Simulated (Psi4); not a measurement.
**SOF2 (thionyl fluoride): SVWN5/aug-cc-pVDZ**

What is the vertical ionisation energy of SOF2 (thionyl fluoride) at SVWN5/aug-cc-pVDZ? 

The calculation is run with Psi4 1.11.

2 further runs of the same task are left out: 2 set aside as unsound or not needed.

**What is known from experiment.**

Rotational spectroscopy of the gas gives, in the A-reduction, $A = 8614.8$ MHz, $B = 8356.95$ MHz and $C = 4952.94$ MHz, as compiled in a reference work [4]. These constants include vibrational averaging, which usually leaves them a few tenths of a percent below those of the static equilibrium structure. That difference far exceeds the last digits quoted, so a calculation without vibrational corrections should not be judged by them.

The molecule is pyramidal, with sulfur at the apex. Compiled bond lengths are $141.2$ pm for S–O [1] and $1.585 \pm 0.005$ Å for S–F [2]. The F–S–O angle is $106.8^\circ$ [1] and the F–S–F angle $92.8 \pm 1^\circ$ [2]. A rigid molecule built from these four values, with the most abundant isotopes, reproduces the three rotational constants to roughly $0.1\,\%$. This shows that the figures are mutually consistent, but not that they are independent.

The total dipole moment is $1.63$ D, also a compiled value [3]. By symmetry it lies in the mirror plane that contains the S–O bond.

The F 1s binding energy depends most on an outside calibration. Gas-phase photoelectron spectroscopy with Mg K$\alpha$ radiation puts it at $693.6$ eV, on a scale where F 1s of CHF$_3$ lies at $694.4$ eV [5]. Any revision of that reference moves the value equally. A Hartree–Fock orbital energy omits the relaxation around the core hole and so overestimates the binding energy.

Sources

[1] a printed reference work, on bond angles and electron pair repulsion in molecules
[2] a printed reference work, on bond lengths and angles of inorganic molecules
[3] a printed reference work, on dielectric and dipole properties of inorganic substances
[4] a printed reference work, on rotational and centrifugal distortion constants of asymmetric rotors
[5] a printed reference work, on fluorine core-level binding energies from photoelectron spectroscopy

This is context; the session makes no direct comparison.

## Step 1: The structure to begin with

The species is SOF2 (4 atoms), meant as a singlet with charge 0. SMILES: `O=S(F)F`. Geometry: relaxed at PBE0-D4/def2-TZVP.

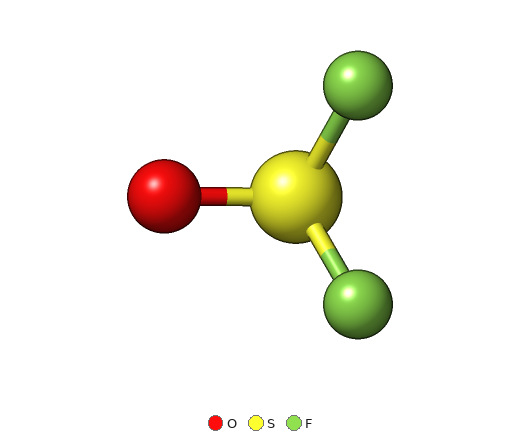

The structure, seen from a chosen angle (oxygen red, sulfur yellow, fluorine green).

## Step 2: A single-point energy at SVWN5/aug-cc-pVDZ

The input, input.inp:

```
memory 1.6 GB

molecule {
  0 1
  O      0.932400     0.066600    -1.017800
  S     -0.151300    -0.426200    -0.245700
  F     -1.124400     0.804200     0.000400
  F      0.343300    -0.444600     1.263100
  units angstrom
  symmetry c1
  no_reorient
  no_com
}

set {
  basis                aug-cc-pVDZ
  puream               true
  e_convergence        1e-09
  d_convergence        1e-08
  scf_type             pk
  dft_radial_points    99
  dft_spherical_points 590
}

E, wfn = energy("scf", dft_functional={"name": "SVWN5", "x_functionals": {"LDA_X": {}}, "c_functionals": {"LDA_C_VWN": {}}}, return_wfn=True)
oeprop(wfn, "LOWDIN_CHARGES", "WIBERG_LOWDIN_INDICES", "MAYER_INDICES", title="SCF")
print_variables()
```

The run is started by

```
$ psi4 input.inp input.out -n 1
```

input.out, cut to the lines that bear on the results:

```text
[...]
  Running in c1 symmetry.
[...]
  Nuclear repulsion =  193.929517133174812
[...]
  Multiplicity = 1
[...]
  Nalpha       = 21
  Nbeta        = 21
[...]
    Number of basis functions: 96
[...]
   @RKS iter   1:  -669.70828475468920    4.12904e-01   8.67390e-03 DIIS/ADIIS
[...]
   @RKS iter  13:  -669.96479725281267   -5.00222e-12   2.75533e-09 DIIS
[...]
    Orbital Energies [Eh]
    ---------------------
    Doubly Occupied:
       1A    -87.970977     2A    -24.169909     3A    -24.169895
       4A    -18.674152     5A     -7.863584     6A     -5.921327
       7A     -5.920788     8A     -5.911194     9A     -1.207646
      10A     -1.144021    11A     -1.030151    12A     -0.675506
      13A     -0.559283    14A     -0.518826    15A     -0.489653
      16A     -0.443764    17A     -0.430897    18A     -0.408261
      19A     -0.374949    20A     -0.353263    21A     -0.307873
[...]
  @RKS Final Energy:  -669.96479725281267
   => Energetics <=
    Nuclear Repulsion Energy =            193.9295171331748122
    One-Electron Energy =               -1315.3230063718208385
    Two-Electron Energy =                 503.4477044036805182
    DFT Exchange-Correlation Energy =     -52.0190124178471436
    Empirical Dispersion Energy =           0.0000000000000000
    VV10 Nonlocal Energy =                  0.0000000000000000
    Total Energy =                       -669.9647972528126729
[...]
 Multipole Moments:
 ------------------------------------------------------------------------------------
     Multipole            Electronic (a.u.)      Nuclear  (a.u.)        Total (a.u.)
 ------------------------------------------------------------------------------------
 L = 1.  Multiply by 2.5417464519 to convert [e a0] to [Debye]
 Dipole X            :          3.3604108           -3.7633896           -0.4029788
 Dipole Y            :          5.2997799           -5.7636647           -0.4638847
 Dipole Z            :          1.3362145           -1.3267767            0.0094378
 Magnitude           :                                                    0.6145486
[...]
```

It took 11 s on 1 thread of Intel Xeon Platinum 8488C (Sapphire Rapids), shared host; peak memory 0.62 GiB.

## Step 3: The doublet cation at the same level

The input, input.in:

```
memory 1.6 GB

molecule geom {
  1 2
  O
  S 1 1.418942
  F 2 1.587883 1 106.45498
  F 2 1.587906 1 106.44924 3 -98.30188
  symmetry c1
}

set globals {
  basis aug-cc-pVDZ
  reference uks
  puream true
  e_convergence 1e-09
  d_convergence 1e-08
  scf_type pk
  dft_radial_points 99
  dft_spherical_points 590
  maxiter 100
}

energy("scf", dft_functional={"name": "SVWN5", "x_functionals": {"LDA_X": {}}, "c_functionals": {"LDA_C_VWN": {}}})
```

The run is started by

```
$ psi4 -i input.in -o input.out -n 1
```

input.out, cut to the lines that bear on the results:

```text
[...]
  Running in c1 symmetry.
[...]
  Nuclear repulsion =  193.929513181049799
[...]
  Multiplicity = 2
[...]
  Nalpha       = 21
  Nbeta        = 20
[...]
    Number of basis functions: 96
[...]
   @UKS iter   1:  -669.24536707890945    8.75821e-01   8.19013e-03 ADIIS/DIIS
[...]
   @UKS iter  14:  -669.50717832597388   -4.54747e-12   8.86874e-09 DIIS
[...]
   @S^2 Observed:                7.520354542E-01
[...]
    Orbital Energies [Eh]
    ---------------------
    Alpha Occupied:
       1A    -88.317268     2A    -24.476488     3A    -24.476475
       4A    -19.038083     5A     -8.206139     6A     -6.262788
       7A     -6.262706     8A     -6.258245     9A     -1.509415
      10A     -1.438837    11A     -1.367961    12A     -0.984977
      13A     -0.855916    14A     -0.832143    15A     -0.798224
      16A     -0.737288    17A     -0.722841    18A     -0.692636
      19A     -0.685936    20A     -0.662221    21A     -0.646795
    Alpha Virtual:
      22A     -0.402277    23A     -0.357865    24A     -0.276981
      25A     -0.177825    26A     -0.127771    27A     -0.122771
[...]
  @UKS Final Energy:  -669.50717832597388
   => Energetics <=
    Nuclear Repulsion Energy =            193.9295131810497992
    One-Electron Energy =               -1302.1484822256920779
    Two-Electron Energy =                 490.3098057373134679
    DFT Exchange-Correlation Energy =     -51.5980150186449933
    Empirical Dispersion Energy =           0.0000000000000000
    VV10 Nonlocal Energy =                  0.0000000000000000
    Total Energy =                       -669.5071783259738822
[...]
 Multipole Moments:
 ------------------------------------------------------------------------------------
     Multipole            Electronic (a.u.)      Nuclear  (a.u.)        Total (a.u.)
 ------------------------------------------------------------------------------------
 L = 1.  Multiply by 2.5417464519 to convert [e a0] to [Debye]
 Dipole X            :         -0.2317698            0.8036247            0.5718548
 Dipole Y            :         -0.2004482            0.6948361            0.4943879
 Dipole Z            :          1.1663155           -0.9763481            0.1899674
 Magnitude           :                                                    0.7794389
[...]
```

Run time: 16 s. Hardware: 1 thread of Intel Xeon Platinum 8488C (Sapphire Rapids), shared host; peak memory 0.6 GiB.

## Step 4: Summary of results

Level: SVWN5/aug-cc-pVDZ.

```
                                          quantity          value
                        singlet SOF2: total energy  -669.96480 Eh
                       singlet SOF2: dipole moment         1.56 D
                         singlet SOF2: HOMO energy       -8.38 eV
                         singlet SOF2: LUMO energy       -2.56 eV
                       singlet SOF2: HOMO–LUMO gap        5.82 eV
                      doublet cation: total energy  -669.50718 Eh
doublet cation: HOMO energy (highest over α and β)      -17.60 eV
 doublet cation: LUMO energy (lowest over α and β)      -16.57 eV
                              doublet cation: ⟨S²⟩          0.752
vertical ionisation energy (to the doublet cation)      12.452 eV
```

**Reading.** The vertical ionisation energy comes to 12.45 eV (1201 kJ/mol). −ε(HOMO) before ionisation, 8.38 eV, is 4.07 eV below this ionisation energy.
